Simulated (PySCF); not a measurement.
**One shape, several levels: triplet BrCl**

We compute a comparison of 4 runs (UHF/STO-3G, UHF/3-21G, UB3LYP/6-31G*, USCS-MP2/def2-TZVPPD) of triplet BrCl. Input form: a Python script.

The results are computed with PySCF 2.14.0.

1 further run of the same task is left out (set aside as unsound or not needed).

**What is known from experiment.**

The values below refer to the gaseous diatomic molecule and come from reference works.

Microwave spectroscopy gives an equilibrium bond length r_e of 2.136091 ± 0.000021 Å [4]. Other compiled bond lengths are 2.138 Å [6] and 2.14 Å, the latter resting mainly on molecular spectroscopy [5]. Because r_e refers to the minimum of the potential curve, it can be compared directly with a calculated minimum, without a vibrational correction.

The energy for dissociation into gaseous Br and Cl atoms is listed as 51.5 kcal/mol at 298 K [1]. Compiled bond energies are 51.5 kcal/mol [2] and 52.1 kcal/mol [3]. The formation enthalpy at 298 K, combined with the well-known enthalpies of the atoms, leads to slightly more than 52 kcal/mol, which favours the higher figure at that temperature. A static calculation without spin–orbit coupling should give a larger well depth. Fine structure of the separated atoms, chiefly bromine, lowers the measured energy by about 4 kcal/mol, and zero-point motion lowers it by a further 0.6 kcal/mol or so. Thermal enthalpy at 298 K restores about 0.7 kcal/mol.

The standard enthalpy of formation of the gas is 14.6 kJ/mol [7], also given as 3.50 kcal/mol at 298 K [8]. At 0 K it is 5.28 kcal/mol [9]. The two temperatures involve different reference states, since bromine is liquid at 298 K and crystalline at 0 K.

The electric dipole moment has a magnitude of 0.52 D [10].

The nuclear quadrupole coupling constant eQq/h of ³⁵Cl, from hyperfine structure in the microwave rotational spectrum, is −103.6 MHz [12]; a 1955 compilation gives the same magnitude [11]. This is an early value, and later microwave work puts the magnitude roughly 1 % lower. For ⁷⁹Br the magnitude is 876.8 MHz [11].

Sources

[1] a printed reference work, on bond dissociation energies of gaseous molecules
[2] a printed reference work, on lone pairs, electronegativity and diatomic bond energies
[3] a printed reference work, on bond properties of heteronuclear diatomic molecules
[4] a printed reference work, on nuclear moments and diatomic microwave bond lengths
[5] a printed reference work, on bond energies and bond lengths of simple molecules
[6] a printed reference work, on bond force constants and lengths of diatomic molecules
[7] a printed reference work, on standard thermodynamic properties of inorganic substances
[8] a printed reference work, on thermodynamic properties of gaseous interhalogen compounds
[9] a printed reference work, on thermochemical properties of bromine and cadmium compounds
[10] a printed reference work, on molecular shape, bond polarity and dipole moments
[11] a printed reference work, on nuclear quadrupole coupling in diatomic halides
[12] a printed reference work, on nuclear quadrupole coupling constants and chemical bonding

This is context; the session makes no direct comparison.

## (1) Starting point

The species is BrCl (2 atoms), meant as a triplet with charge 0. As SMILES of the parent species, `ClBr`. The bond length is the one measured for the parent species. That shape belongs to the parent species and isn't relaxed for this state.

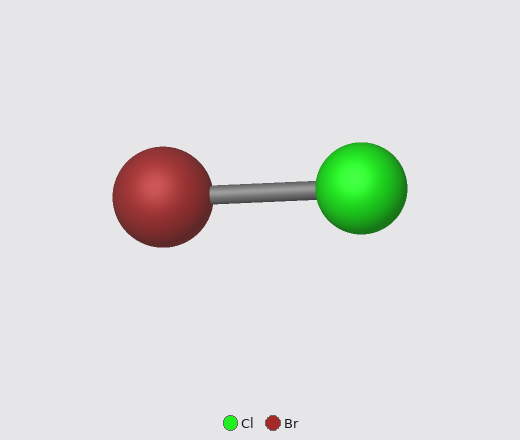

Viewed from a chosen angle; chlorine green, bromine red.

## (2) The energy at UHF/STO-3G (run 1)

input.py reads:

```python
from pyscf import gto

system = gto.M(
    atom=[
    ('Cl', (0.000000, 0.000000, 0.000000)),
    ('Br', (0.000000, 0.000000, 2.136065)),
],
    verbose=4,
    max_memory=1860,
    spin=2,
    basis='sto-3g',
)

myscf = system.UHF()
myscf.conv_tol = 1e-10
myscf.kernel()
if not myscf.converged:
    myscf = myscf.newton().run(myscf.mo_coeff, myscf.mo_occ)

e_tot = myscf.e_tot
print('E(%s) = %.9f' % ('HF', e_tot))
```

Command:

```console
$ OMP_NUM_THREADS=1 python input.py
```

Output:

```text
PySCF version 2.14.0

[... 47 lines left out ...]
converged SCF energy = -2999.10191040776  <S^2> = 2  2S+1 = 3
E(HF) = -2999.101910408
```

It took 0.64 s on 1 thread of Arm Neoverse V2, shared host; peak memory 0.12 GiB.

## (3) A single-point energy at UHF/3-21G (run 2)

calc.py reads:

```python
from pyscf import gto

mol = gto.Mole()
mol.atom = '''
Cl       0.000000       0.000000       0.000000
Br       0.000000       0.000000       2.136065
'''
mol.max_memory = 1860
mol.verbose = 3
mol.basis = '3-21g'
mol.spin = 2
mol.build()

myscf = mol.UHF()
myscf.conv_tol = 1e-10
myscf.kernel()
if not myscf.converged:
    myscf = myscf.newton().run(myscf.mo_coeff, myscf.mo_occ)

e_final = myscf.e_tot
print('Final energy', e_final)
```

Command:

```console
$ OMP_NUM_THREADS=1 python calc.py
```

Output:

```text
WARN: HOMO -0.141191480199059 >= LUMO -0.362626155731856

converged SCF energy = -3017.21109838117  <S^2> = 2.0071282  2S+1 = 3.0047484
Final energy -3017.2110983811654
```

Run time: 0.64 s. Hardware: 1 thread of Arm Neoverse V2, shared host; peak memory 0.12 GiB.

Run 3 isn't shown in full; the table further down has it.

## (4) The energy at USCS-MP2/def2-TZVPPD (run 4)

job.py reads:

```python
from pyscf import gto, scf, mp

mol = gto.M(
    atom=[
    ('Cl', (0.000000, 0.000000, 0.000000)),
    ('Br', (0.000000, 0.000000, 2.136065)),
],
    spin=2,
    max_memory=1860,
    basis='def2-tzvppd',
    verbose=4,
)

calc0 = scf.UHF(mol)
calc0.conv_tol = 1e-10
calc0.kernel()
if not calc0.converged:
    calc0 = calc0.newton().run(calc0.mo_coeff, calc0.mo_occ)

pt = mp.MP2(calc0, frozen=14).run()
e_final = calc0.e_tot + 1.2 * pt.e_corr_os + pt.e_corr_ss / 3
print('E = %.10f Eh' % e_final)
```

Command:

```console
$ OMP_NUM_THREADS=1 python job.py
```

Output:

```text
PySCF version 2.14.0

[... 36 lines left out ...]
WARN: beta  nocc = 25  HOMO -0.336508787606487 >= LUMO -0.336508787606453
[... 1 line left out ...]
WARN: HOMO -0.126577032144009 >= LUMO -0.336508787606453
[... 62 lines left out ...]
converged SCF energy = -3031.80953384909  <S^2> = 2.0257506  2S+1 = 3.0171182
[... 1 line left out ...]
******** <class 'pyscf.mp.ump2.UMP2'> ********
nocc = (np.int64(13), np.int64(11)), nmo = (94, 94)
frozen orbitals 14
E(UMP2) = -3032.26451806295  E_corr = -0.454984213858945
E(SCS-UMP2) = -3032.23909008624  E_corr = -0.429556237147103
E_corr(same-spin) = -0.134336330173421
E_corr(oppo-spin) = -0.320647883685524
E = -3032.2390900862 Eh
```

It took 5.4 s on 1 thread of Arm Neoverse V2, shared host; peak memory 0.31 GiB.

## (5) Overview of the runs

| run | level | integration grid | frozen core orbitals | energy (Eh) | dipole moment (D) of the reference | HOMO energy (eV) | LUMO energy (eV) | wall time |
| --- | --- | --- | --- | --- | --- | --- | --- | --- |
| 1 | UHF/STO-3G | – | – | -2999.101910 | 2.68 | -5.89 | 0.94 | 0.64 s |
| 2 | UHF/3-21G | – | – | -3017.211098 | 2.36 | -9.08 | -2.16 | 0.64 s |
| 3 | UB3LYP/6-31G* (spherical functions) | 5 | – | -3033.949890 | 0.46 | -5.62 | – | 6.9 s |
| 4 | USCS-MP2/def2-TZVPPD | – | 14 | -3032.239090 | 1.54 | -8.93 | -2.01 | 5.4 s |

## (6) Results

```
                                                         quantity           value
                                              run 4: total energy  -3032.23909 Eh
                      run 4: dipole moment (Hartree–Fock density)          1.54 D
run 4: HOMO energy (Hartree–Fock orbitals) (highest over α and β)        -8.93 eV
 run 4: LUMO energy (Hartree–Fock orbitals) (lowest over α and β)        -2.01 eV
              run 4: correlation energy (14 core orbitals frozen)      -429.6 mEh
                         run 4: ⟨S²⟩ of the reference determinant           2.026
```

Over runs 1, 2, 3 the dipole moment (its size) runs from 0.46 D (UB3LYP/6-31G*) to 2.68 D (UHF/STO-3G). The two ends differ in method and basis. In run 1 the basis is minimal, so the values are rough. All runs together took 14 s, the longest 6.9 s.

Huber and Herzberg's tables give the ground state of this molecule as 1Σ+; the runs here treat another spin state.
